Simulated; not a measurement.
# Si2 (disilicon) at U-wB97M-V/3-21G

What is the energy change on altering one bond length of Si2 (disilicon) at U-wB97M-V/3-21G? 

Program for the calculation: unnamed code.

65 further runs of the same task are left out: 32 that didn't finish, 33 set aside as unsound or not needed.

**Experimental background.**

Disilicon, Si₂: bond, vibration and ionisation of the free molecule

Si₂ has a triplet ground state, X ³Σg⁻, in which a filled σ orbital and two unpaired electrons in the bonding π orbitals together make up roughly a double bond. Reference works put its equilibrium length at 2.24 Å [2], 2.245 Å [3] and 2.25 Å [4], which agree within rounding. The harmonic frequency ωe of the same state is compiled as 510.9 cm⁻¹ [2] and 511.0 cm⁻¹ [4], from spectroscopic data.

The strength of the bond is less settled: the compiled dissociation energies are 314 kJ/mol [5] and 78.1 kcal/mol [6], the second being higher by about 13 kJ/mol. It also lies above the usual value of about 310 kJ/mol, to which the first is close. A dissociation energy taken at zero kelvin, from the lowest vibrational level to ground-state atoms, is smaller than the well depth from a calculation without spin-orbit coupling by about 7 kJ/mol, of which zero-point motion makes up about 3 and the spin-orbit lowering of the two atoms about 4.

Removing one electron from the dimer takes 7.92 eV, a compiled first ionisation potential [1].

Two excited states are represented by compiled frequencies from electronic absorption of matrix-isolated molecules. The D ³Πu state has ωe = 530 cm⁻¹, for silicon vapour trapped in neon or argon [7], slightly above the ground-state frequency. The H ³Σu⁻ state has only 260 cm⁻¹, at 14 K in a matrix where silane had been photolysed [7], which points to a much softer bond.

Sources

[1] a printed reference work, on ionic radii, ionisation potentials and electron affinities
[2] a printed reference work, on molecular orbitals and spectroscopic parameters of dimers
[3] a printed reference work, on spectroscopic constants of diatomic molecules
[4] a printed reference work, on spectroscopic constants of diatomic molecules
[5] a printed reference work, on melting points, boiling points and bond dissociation energies
[6] a printed reference work, on polar covalent bond energies of small molecules
[7] a printed reference work, on spectra of matrix-isolated diatomic molecules

This is context; the session makes no direct comparison.

## Step 1: The system as given

The species is Si2 (2 atoms), meant as a triplet with charge 0. As SMILES, `[Si]=[Si]`. The coordinates come from a GFN2-xTB relaxation.

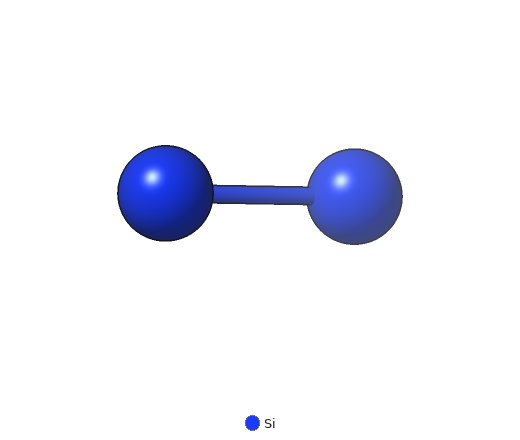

The structure, seen from a chosen angle (silicon blue).

## Step 2: The energy at U-wB97M-V/3-21G

run.yaml reads:

```yaml
crystal:
  periodic: [false, false, false]
  atoms:
    - {symbol: Si, position_ang: [0.000000, 0.000000, 0.000000]}
    - {symbol: Si, position_ang: [0.000000, 0.000000, 2.174210]}
basis:
  gaussian:
    orbitals: 3-21G.json
magnetization:
  spin_polarized: true
  initial_magnetization: 2
hamiltonian:
  xc: {name: wB97M-V}
accuracy: high
```

The basis set 3-21G is read from a file made from the Basis Set Exchange's data (not shown).

Run with:

```console
$ dft run run.yaml --threads 1 --pin off --max-ram 2610MiB --events-out events.jsonl --progress --plain --runs-dir runs
```

Standard output:

```text
Warning: RAYON_NUM_THREADS=1 ignored (pool sized by the plan → 1); use --threads N
Functional definition: wB97M-V
  name "wB97M-V"
  parameter omega = 0.3/bohr
  parameter cx = 0.15
  parameter cx01 = 1.007
  parameter cx10 = 0.259
  parameter css00 = 0.443
  parameter css04 = -1.437
  parameter css10 = -4.535
  parameter css20 = -3.390
  parameter css43 = 4.278
  parameter cos00 = 1.000
  parameter cos10 = 1.358
  parameter cos20 = 2.924
  parameter cos21 = -8.812
  parameter cos60 = -1.390
  parameter cos61 = 9.142
  parameter b = 6.0
  parameter c = 0.01
  gx(w, u) = 1 - cx + cx01*u + cx10*w
  gss(w, u) = css00 + css04*u^4 + css10*w + css20*w^2 + css43*w^4*u^3
  gos(w, u) = cos00 + cos10*w + (cos20 + cos21*u)*w^2 + (cos60 + cos61*u)*w^6
  exchange = spin_sum(e_x_unif_sr(omega)*gx(b97_w, b97_u_x)) + cx*exact_x_sr(omega) + exact_x_lr(omega)
  correlation = spin_sum(e_c_pw_mod_same_spin*gss(b97_w, b97_u_same))
      + integral(e_c_pw_mod_opposite_spin*gos(b97_w_opposite, b97_u_opposite)) + vv10(b, c)
528 factors; integrals over basis functions are off by at most 2.8e-9 eV
184 factors; integrals over basis functions are off by at most 1.5e-9 eV
mean field evaluation 1: about -15667.0077 eV, gradient 2.2e0 eV
mean field evaluation 2: about -15667.0734 eV, gradient 6.0e-1 eV
mean field evaluation 4: about -15667.0853 eV, gradient 1.2e-1 eV
mean field evaluation 8: about -15667.0856 eV, gradient 8.6e-4 eV
mean field evaluation 16: about -15667.0856 eV, gradient 1.1e-7 eV
mean field evaluation 32: about -15667.1134 eV, gradient 2.0e-8 eV
mean field -15667.11335488 eV, -575.7557962411 hartree, gradient 2.4e-8 eV, S^2 2.006678; 4 other end points of the search recorded, 0 dependent functions left out
reference -15667.11335724 eV, -575.7557963278 hartree; 15, 13 occupied and 11, 13 virtual orbitals, 528 factors
Total energy: -15667.11335724 eV, -575.7557963278 hartree
```

Wall time 47 s (1 thread of Arm Neoverse V1, shared host); peak memory 0.39 GiB.

## Step 3: The distorted shape at the same level

job.yaml reads:

```yaml
basis:
  gaussian:
    orbitals: 3-21G.json
crystal:
  periodic: [false, false, false]
  atoms:
    - {symbol: Si, position_ang: [0.000000, 0.000000, -0.543590]}
    - {symbol: Si, position_ang: [0.000000, 0.000000, 2.174210]}
magnetization:
  spin_polarized: true
  initial_magnetization: 2
hamiltonian:
  xc: {name: wB97M-V}
accuracy: high
```

The basis set 3-21G is read from a file made from the Basis Set Exchange's data (not shown).

Run with:

```console
$ dft run job.yaml --threads 1 --pin off --max-ram 2610MiB --events-out events.jsonl --progress --plain --runs-dir runs
```

Standard output, cut to the lines that bear on the results:

```text
Warning: RAYON_NUM_THREADS=1 ignored (pool sized by the plan → 1); use --threads N
[... 2 set-up lines as earlier in the session ...]
[...]
  gx(w, u) = 1 - cx + cx01*u + cx10*w
  gss(w, u) = css00 + css04*u^4 + css10*w + css20*w^2 + css43*w^4*u^3
  gos(w, u) = cos00 + cos10*w + (cos20 + cos21*u)*w^2 + (cos60 + cos61*u)*w^6
[...]
      + integral(e_c_pw_mod_opposite_spin*gos(b97_w_opposite, b97_u_opposite)) + vv10(b, c)
528 factors; integrals over basis functions are off by at most 3.1e-9 eV
188 factors; integrals over basis functions are off by at most 1.9e-9 eV
[...]
mean field -15666.70512350 eV, -575.7407940145 hartree, gradient 4.3e-9 eV, S^2 2.000328; 2 other end points of the search recorded, 0 dependent functions left out
reference -15666.70512595 eV, -575.7407941044 hartree; 15, 13 occupied and 11, 13 virtual orbitals, 528 factors
Total energy: -15666.70512595 eV, -575.7407941044 hartree
```

Wall time 21 s (1 thread of Arm Neoverse V1, shared host); peak memory 0.39 GiB.

## Step 4: Outcome

Level: U-wB97M-V/3-21G.

```
                                                           quantity          value
                                          first shape: total energy  -575.75580 Eh
                                                  first shape: ⟨S²⟩          2.007
                                      distorted shape: total energy  -575.74079 Eh
                                              distorted shape: ⟨S²⟩          2.000
energy change with the Si1–Si2 bond stretched from 2.174 to 2.718 Å       0.408 eV
```

**Reading.** With the Si1–Si2 bond stretched from 2.174 to 2.718 Å the energy rises by 0.41 eV (9.4 kcal/mol). The first shape isn't relaxed at this level, so the change isn't measured from a minimum.
